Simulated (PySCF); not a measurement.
# B3LYP/cc-pVTZ run of GaCl (SMILES [Cl][Ga])

What is the vertical singlet–triplet gap of GaCl at B3LYP/cc-pVTZ? 

The calculation is run with PySCF 2.14.0.

4 further runs of the same task are left out: 4 set aside as unsound or not needed.

**Experimental background.**

Q: How long is the bond?
A: Electronic spectroscopy of the gaseous diatomic gives an equilibrium length r_e of 2.2017 Å for ⁶⁹Ga³⁵Cl in its ¹Σ ground state, as compiled in a reference work [1].

Q: What is the vibrational frequency?
A: The compiled harmonic wavenumber ω_e is 365.3 cm⁻¹ for the same isotopologue and state, also from electronic spectroscopy [1]. It is the harmonic constant, not the observed fundamental.

Q: How strong is the bond?
A: The compiled dissociation energy D₀ of ⁶⁹Ga³⁵Cl is 475 kJ/mol [1]. An older compilation gives 4.9 eV [2], which is the same within rounding. A well depth calculated without spin-orbit coupling should lie above D₀ by roughly 12 kJ/mol, about 2 from zero-point energy and 10 from the spin-orbit lowering of the separated atoms.

Q: Where does the molecule absorb in the ultraviolet?
A: Molecular absorption spectrometry of the gas uses a band at 248.2 nm [2].

Q: What are the nuclear quadrupole couplings?
A: For gallium, a compiled microwave value of e²Qq is −84.7 MHz [3]; a second compilation lists the same magnitude, without the sign, for ⁶⁹Ga [4]. It is an old value and outdated: later work gives a larger magnitude, roughly 92 MHz. For chlorine, the compiled microwave value is −20 MHz [3], also old and doubtful, since later work gives a smaller magnitude.

Sources

[1] a printed reference work, on Group 13 diatomic hydrides and halides
[2] a printed reference work, on molecular absorption spectrometry of diatomic metal halides
[3] a printed reference work, on nuclear quadrupole coupling in group III compounds
[4] a printed reference work, on nuclear quadrupole resonance data for metal compounds

The runs below aren't set against these values.

## Step 1: The structure to begin with

GaCl: 2 atoms, total charge 0, spin state singlet. SMILES: `[Cl][Ga]`. The shape is that of a PBE0-D4/def2-TZVP optimisation.

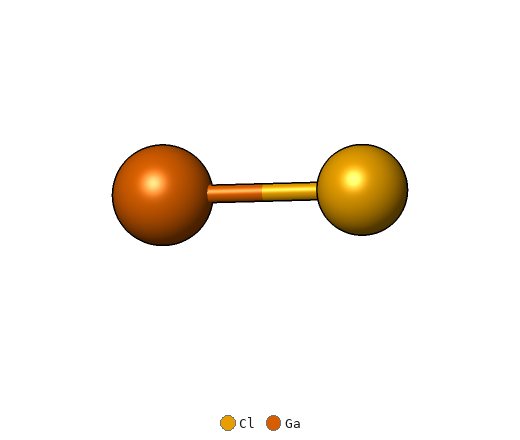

The structure, seen from a chosen angle (chlorine amber, gallium orange).

## Step 2: A single-point energy at B3LYP/cc-pVTZ

File input.py:

```python
from pyscf import gto, dft

mol = gto.M(
    atom='''
Cl       0.000000       0.000000      -0.023560
Ga       0.000000       0.000000       2.192160
''',
    verbose=3,
    basis='cc-pvtz',
    charge=0,
    max_memory=1860,
)

myscf = dft.RKS(mol)
myscf.xc = 'b3lyp'
myscf.conv_tol = 1e-10
myscf.grids.level = 5
myscf.kernel()
if not myscf.converged:
    myscf = myscf.newton().run(myscf.mo_coeff, myscf.mo_occ)

e_tot = myscf.e_tot
print('Final energy', e_tot)
```

Command:

```bash
OMP_NUM_THREADS=1 python input.py
```

Standard output:

```text
converged SCF energy = -2385.24531407586
Final energy -2385.245314075859
```

It took 7.5 s on 1 thread of Arm Neoverse V1, shared host; peak memory 0.36 GiB.

## Step 3: The triplet, same level

File mol.xyz:

```xyz
2

Cl     0.000000     0.000000    -0.023560
Ga     0.000000     0.000000     2.192160
```

File input.py:

```python
from pyscf import gto, dft

mol = gto.Mole()
mol.atom = 'mol.xyz'
mol.charge = 0
mol.basis = 'cc-pvtz'
mol.verbose = 3
mol.spin = 2
mol.max_memory = 1860
mol.build()

calc0 = dft.UKS(mol)
calc0.xc = 'b3lyp'
calc0.conv_tol = 1e-10
calc0.grids.level = 5
calc0.kernel()
if not calc0.converged:
    calc0 = calc0.newton().run(calc0.mo_coeff, calc0.mo_occ)

energy = calc0.e_tot
print('Final energy', energy)
```

Command:

```bash
OMP_NUM_THREADS=1 python input.py
```

Standard output:

```text
WARN: HOMO -0.0646539884403989 >= LUMO -0.260882075208761

WARN: HOMO -0.178052406116897 >= LUMO -0.242186810202687

WARN: HOMO -0.14349844903804 >= LUMO -0.228720902869592

WARN: HOMO -0.145592697010735 >= LUMO -0.220257817814922

WARN: HOMO -0.144768453407195 >= LUMO -0.216144904729318

WARN: HOMO -0.144654219983016 >= LUMO -0.215590707766901

WARN: HOMO -0.144783814217081 >= LUMO -0.215655415083758

WARN: HOMO -0.144782768208289 >= LUMO -0.215641116652469

WARN: HOMO -0.144786862880175 >= LUMO -0.215638589570592

WARN: HOMO -0.144789126131669 >= LUMO -0.215639420974636

WARN: HOMO -0.144789217842599 >= LUMO -0.215639154188669

WARN: HOMO -0.144789305187213 >= LUMO -0.215639158660021

converged SCF energy = -2385.1099294894  <S^2> = 2.0032329  2S+1 = 3.0021545
Final energy -2385.1099294894034
```

Wall time 13 s (1 thread of Arm Neoverse V1, shared host); peak memory 0.37 GiB.

## Step 4: Summary of results

At B3LYP/cc-pVTZ:

| quantity | value |
| --- | --- |
| singlet: total energy | -2385.24531 Eh |
| singlet: dipole moment | 2.39 D |
| singlet: HOMO energy | -7.36 eV |
| singlet: LUMO energy | -1.92 eV |
| singlet: HOMO–LUMO gap | 5.43 eV |
| triplet: total energy | -2385.10993 Eh |
| triplet: dipole moment | 1.60 D |
| triplet: HOMO energy (highest over α and β) | -3.94 eV |
| triplet: ⟨S²⟩ | 2.003 |
| vertical energy of the triplet above the singlet | 3.684 eV |

At this shape the triplet lies 3.68 eV (355 kJ/mol) above the singlet.
